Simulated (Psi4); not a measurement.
# GeH3F (fluorogermane) at SVWN5/aug-cc-pVDZ

What is the vertical singlet–triplet gap of GeH3F (fluorogermane) at SVWN5/aug-cc-pVDZ? 

The results are computed with Psi4 1.11.

5 further runs of the same task are left out: 5 that didn't finish.

**What is known from experiment.**

Vibrational spectroscopy of the gas gives all six fundamentals of this C₃ᵥ molecule, here as compiled values. The Ge–H stretches lie at 2120.6 cm⁻¹ (ν₁, a₁) and 2131.8 cm⁻¹ (ν₄, e) [1]. The GeH₃ deformations follow at 859.0 cm⁻¹ (ν₂, a₁) and 874.2 cm⁻¹ (ν₅, e), the Ge–F stretch at 689.1 cm⁻¹ (ν₃, a₁) and the GeH₃ rock at 642.5 cm⁻¹ (ν₆, e) [1]. These are observed fundamentals, so they include anharmonicity. It matters most for the Ge–H stretches, where harmonic wavenumbers lie higher by very roughly 70 cm⁻¹.

Microwave and infrared spectroscopy together give a Ge–F bond length of 1.732 Å in the gas, also a compiled value [2]. Zero-point motion generally makes a bond length derived from rotational constants slightly longer than the equilibrium one, here by perhaps a few thousandths of an ångström.

Photoelectron spectroscopy of the gas gives a compiled vertical ionisation energy of 12.3 eV for the 2e orbital [3]. The label counts valence orbitals only, since an all-electron numbering would also include e orbitals of the germanium core. The matching calculated quantity is the energy difference between cation and neutral molecule, both at the neutral geometry; an adiabatic value would also include the relaxation of the cation.

Sources

[1] a printed reference work, on vibrational frequencies of small polyatomic molecules
[2] a printed reference work, on gas-phase molecular structures, bond lengths and angles
[3] a printed reference work, on photoelectron ionization energies of small inorganic molecules

The runs below aren't set against these values.

**1. Starting point**

GeH3F: 5 atoms, total charge 0, spin state singlet. As SMILES, `[F][GeH3]`. The shape is that of a PBE0-D4/def2-TZVP optimisation.

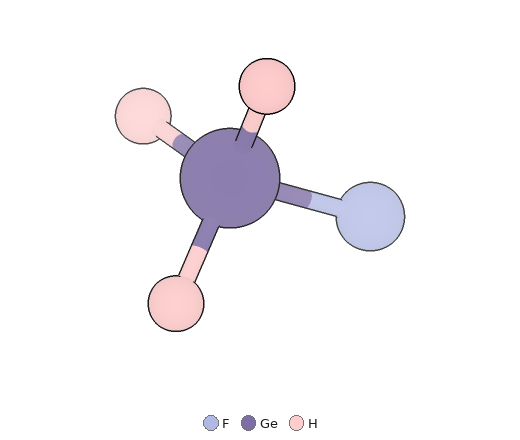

The structure, seen from a chosen angle (fluorine light blue, germanium purple, hydrogen pink).

**2. Energy and gradient at SVWN5/aug-cc-pVDZ**

The input, fgeh3.py:

```python
import psi4

psi4.set_memory('1600 MB')
psi4.set_num_threads(1)
psi4.core.set_output_file('psi4.out', False)

molecule = psi4.geometry("""
0 1
F     -1.97759839     0.89629710     2.19623970
Ge     0.12887932    -0.07861261    -0.13757206
H      2.51522547    -0.96753978     1.24457363
H     -1.18637006    -2.22609737    -1.57074035
H      0.61434996     2.23667984    -1.81054660
units au
symmetry c1
no_reorient
no_com
""")

psi4.set_options({
    'basis': 'aug-cc-pVDZ',
    'puream': True,
    'e_convergence': 1e-09,
    'd_convergence': 1e-08,
    'scf_type': 'pk',
    'dft_radial_points': 99,
    'dft_spherical_points': 590,
})

energy_value, wavefunction = psi4.gradient('scf', dft_functional={"name": "SVWN5", "x_functionals": {"LDA_X": {}}, "c_functionals": {"LDA_C_VWN": {}}}, molecule=molecule, return_wfn=True)
psi4.oeprop(wavefunction, 'DIPOLE', 'WIBERG_LOWDIN_INDICES', 'MAYER_INDICES', title='SCF')
print('gradient / Eh bohr^-1')
print(energy_value.np.round(6))
print(f'energy = {wavefunction.energy():.10f} Eh')
for k, v in sorted(psi4.core.scalar_variables().items()):
    print(f'{k:45s} {v:18.10f}')
```

On the command line:

```bash
$ python fgeh3.py
```

psi4.out (excerpt; [...] marks lines left out):

```text
[...]
  Running in c1 symmetry.
[...]
  Nuclear repulsion =  126.699030089755894
[...]
  Multiplicity = 1
[...]
  Nalpha       = 22
  Nbeta        = 22
[...]
    Number of basis functions: 86
[...]
   @RKS iter   1: -2174.03122307622698   -2.51928e+00   1.50372e-02 DIIS/ADIIS
[...]
   @RKS iter  10: -2174.83030026689084   -6.00267e-11   5.72421e-09 DIIS
[...]
    Orbital Energies [Eh]
    ---------------------
    Doubly Occupied:
       1A   -396.380773     2A    -49.152664     3A    -43.824629
       4A    -43.823614     5A    -43.823614     6A    -24.082581
       7A     -5.994510     8A     -4.230640     9A     -4.226178
      10A     -4.226178    11A     -1.163056    12A     -1.148615
      13A     -1.148615    14A     -1.145497    15A     -1.145496
      16A     -1.031501    17A     -0.532910    18A     -0.386847
      19A     -0.369025    20A     -0.369017    21A     -0.302850
      22A     -0.302829
[...]
  @RKS Final Energy: -2174.83030026689084
   => Energetics <=
    Nuclear Repulsion Energy =            126.6990300897558939
    One-Electron Energy =               -3286.7935325486887450
    Two-Electron Energy =                1071.9520942372232639
    DFT Exchange-Correlation Energy =     -86.6878920451811155
    Empirical Dispersion Energy =           0.0000000000000000
    VV10 Nonlocal Energy =                  0.0000000000000000
    Total Energy =                      -2174.8303002668908448
[...]
  -Total Gradient:
     Atom            X                  Y                   Z
    ------   -----------------  -----------------  -----------------
       1        0.006590450156    -0.003058213775    -0.007297146783
       2       -0.006077857201     0.002841412997     0.006730025457
       3       -0.002054063788     0.000726808305    -0.001780545661
       4        0.001672922905     0.001984500927     0.001054464725
       5       -0.000130810688    -0.002494799165     0.001292478417
[...]
 Multipole Moments:
 ------------------------------------------------------------------------------------
     Multipole            Electronic (a.u.)      Nuclear  (a.u.)        Total (a.u.)
 ------------------------------------------------------------------------------------
 L = 1.  Multiply by 2.5417464519 to convert [e a0] to [Debye]
 Dipole X            :         12.2730375          -11.7310419            0.5419956
 Dipole Y            :         -4.8448124            4.5941131           -0.2506994
 Dipole Z            :        -13.8277258           13.2271381           -0.6005877
 Magnitude           :                                                    0.8469445
[...]
```

The script printed:

```text
gradient / Eh bohr^-1
[[ 0.00659  -0.003058 -0.007297]
 [-0.006078  0.002841  0.00673 ]
 [-0.002054  0.000727 -0.001781]
 [ 0.001673  0.001985  0.001054]
 [-0.000131 -0.002495  0.001292]]
energy = -2174.8303002669 Eh
CURRENT ENERGY                                  -2174.8303002669
CURRENT REFERENCE ENERGY                        -2174.8303002669
DD SOLVATION ENERGY                                 0.0000000000
DFT FUNCTIONAL TOTAL ENERGY                     -2174.8303002669
DFT TOTAL ENERGY                                -2174.8303002669
DFT VV10 ENERGY                                     0.0000000000
DFT XC ENERGY                                     -86.6878920452
GRID ELECTRONS ALPHA                               21.9999998702
GRID ELECTRONS BETA                                21.9999998702
GRID ELECTRONS TOTAL                               43.9999997404
NUCLEAR REPULSION ENERGY                          126.6990300898
ONE-ELECTRON ENERGY                             -3286.7935325487
PCM POLARIZATION ENERGY                             0.0000000000
PE ENERGY                                           0.0000000000
SCF ITERATION ENERGY                            -2174.8303002669
SCF ITERATIONS                                     10.0000000000
SCF TOTAL ENERGY                                -2174.8303002669
TWO-ELECTRON ENERGY                              1071.9520942372
XC GRID RADIAL POINTS                              99.0000000000
XC GRID SPHERICAL POINTS                          590.0000000000
XC GRID TOTAL POINTS                           283027.0000000000
```

Wall time 39 s (1 thread of AMD EPYC 7R43 (Zen 3), shared host); peak memory 0.68 GiB.

**3. The triplet**

The input, fgeh3.dat:

```
memory 1.6 GB

molecule {
  0 3
  F     -1.046500     0.474300     1.162200
  Ge     0.068200    -0.041600    -0.072800
  H      1.331000    -0.512000     0.658600
  H     -0.627800    -1.178000    -0.831200
  H      0.325100     1.183600    -0.958100
  symmetry c1
  no_reorient
  no_com
}

set basis aug-cc-pVDZ
set reference uks
set puream true
set e_convergence 1e-09
set d_convergence 1e-06
set scf_type pk
set dft_radial_points 99
set dft_spherical_points 590
set maxiter 100
set soscf true
set soscf_start_convergence 0.001

result, w = gradient('scf', dft_functional={"name": "SVWN5", "x_functionals": {"LDA_X": {}}, "c_functionals": {"LDA_C_VWN": {}}}, return_wfn=True)
oeprop(w, 'QUADRUPOLE', 'MULLIKEN_CHARGES', 'LOWDIN_CHARGES')
```

On the command line:

```bash
$ psi4 fgeh3.dat fgeh3.out -n 1
```

fgeh3.out (excerpt; [...] marks lines left out):

```text
[...]
  Running in c1 symmetry.
[...]
  Nuclear repulsion =  126.699029936138061
[...]
  Multiplicity = 3
[...]
  Nalpha       = 23
  Nbeta        = 21
[...]
    Number of basis functions: 86
[...]
   @UKS iter   1: -2173.60561683169271   -2.09368e+00   1.59537e-02 DIIS/ADIIS
[...]
   @UKS iter  41: -2174.58594769823731   -6.32554e-10   1.36136e-07 SOKS, nmicro=conv
[...]
   @S^2 Observed:                2.003699150E+00
[...]
  @UKS Final Energy: -2174.58594769823731
   => Energetics <=
    Nuclear Repulsion Energy =            126.6990299361380607
    One-Electron Energy =               -3285.2427994536419646
    Two-Electron Energy =                1070.5398903478273951
    DFT Exchange-Correlation Energy =     -86.5820685285613791
    Empirical Dispersion Energy =           0.0000000000000000
    VV10 Nonlocal Energy =                  0.0000000000000000
    Total Energy =                      -2174.5859476982373053
[...]
  -Total Gradient:
     Atom            X                  Y                   Z
    ------   -----------------  -----------------  -----------------
       1        0.038317499262    -0.020541519835    -0.045371340655
       2       -0.027948258594     0.009379609603     0.027218015575
       3       -0.011549035575    -0.003809480533     0.001230264306
       4        0.011740195894     0.020369326873     0.014107854356
       5       -0.010559244896    -0.005398307958     0.002814059609
[...]
 Multipole Moments:
 ------------------------------------------------------------------------------------
     Multipole            Electronic (a.u.)      Nuclear  (a.u.)        Total (a.u.)
 ------------------------------------------------------------------------------------
 L = 1.  Multiply by 2.5417464519 to convert [e a0] to [Debye]
 Dipole X            :         12.7654995          -11.7310418            1.0344577
 Dipole Y            :         -3.9992247            4.5941132            0.5948885
 Dipole Z            :        -13.2552677           13.2271380           -0.0281296
 Magnitude           :                                                    1.1936441
 L = 2.  Multiply by 1.3450342976 to convert [e a0^2] to [Debye ang]
 Quadrupole XX       :        -64.9077678           43.8408337          -21.0669341
 Quadrupole XY       :         15.1065414          -14.6953518            0.4111895
[...]
```

Wall time 5.8 min (1 thread of AMD EPYC 7R43 (Zen 3), shared host); peak memory 0.69 GiB.

**4. Outcome**

At SVWN5/aug-cc-pVDZ:

| quantity | value |
| --- | --- |
| singlet: total energy | -2174.83030 Eh |
| singlet: dipole moment | 2.15 D |
| singlet: HOMO energy | -8.24 eV |
| singlet: LUMO energy | -1.55 eV |
| singlet: HOMO–LUMO gap | 6.69 eV |
| singlet: largest force on an atom | 0.530 eV/Å |
| triplet: total energy | -2174.58595 Eh |
| triplet: dipole moment | 3.03 D |
| triplet: HOMO energy (highest over α and β) | -2.46 eV |
| triplet: ⟨S²⟩ | 2.004 |
| triplet: largest force on an atom | 3.231 eV/Å |
| vertical energy of the triplet above the singlet | 6.649 eV |

What this shows: At this shape the triplet lies 6.65 eV (153 kcal/mol) above the singlet. The largest force (singlet) is 0.53 eV/Å: the shape isn't a stationary point for this species at this level. Mulliken charges (triplet) run from -0.64 on Ge2 to +0.43 on H5; in a basis this large or diffuse they mean little.
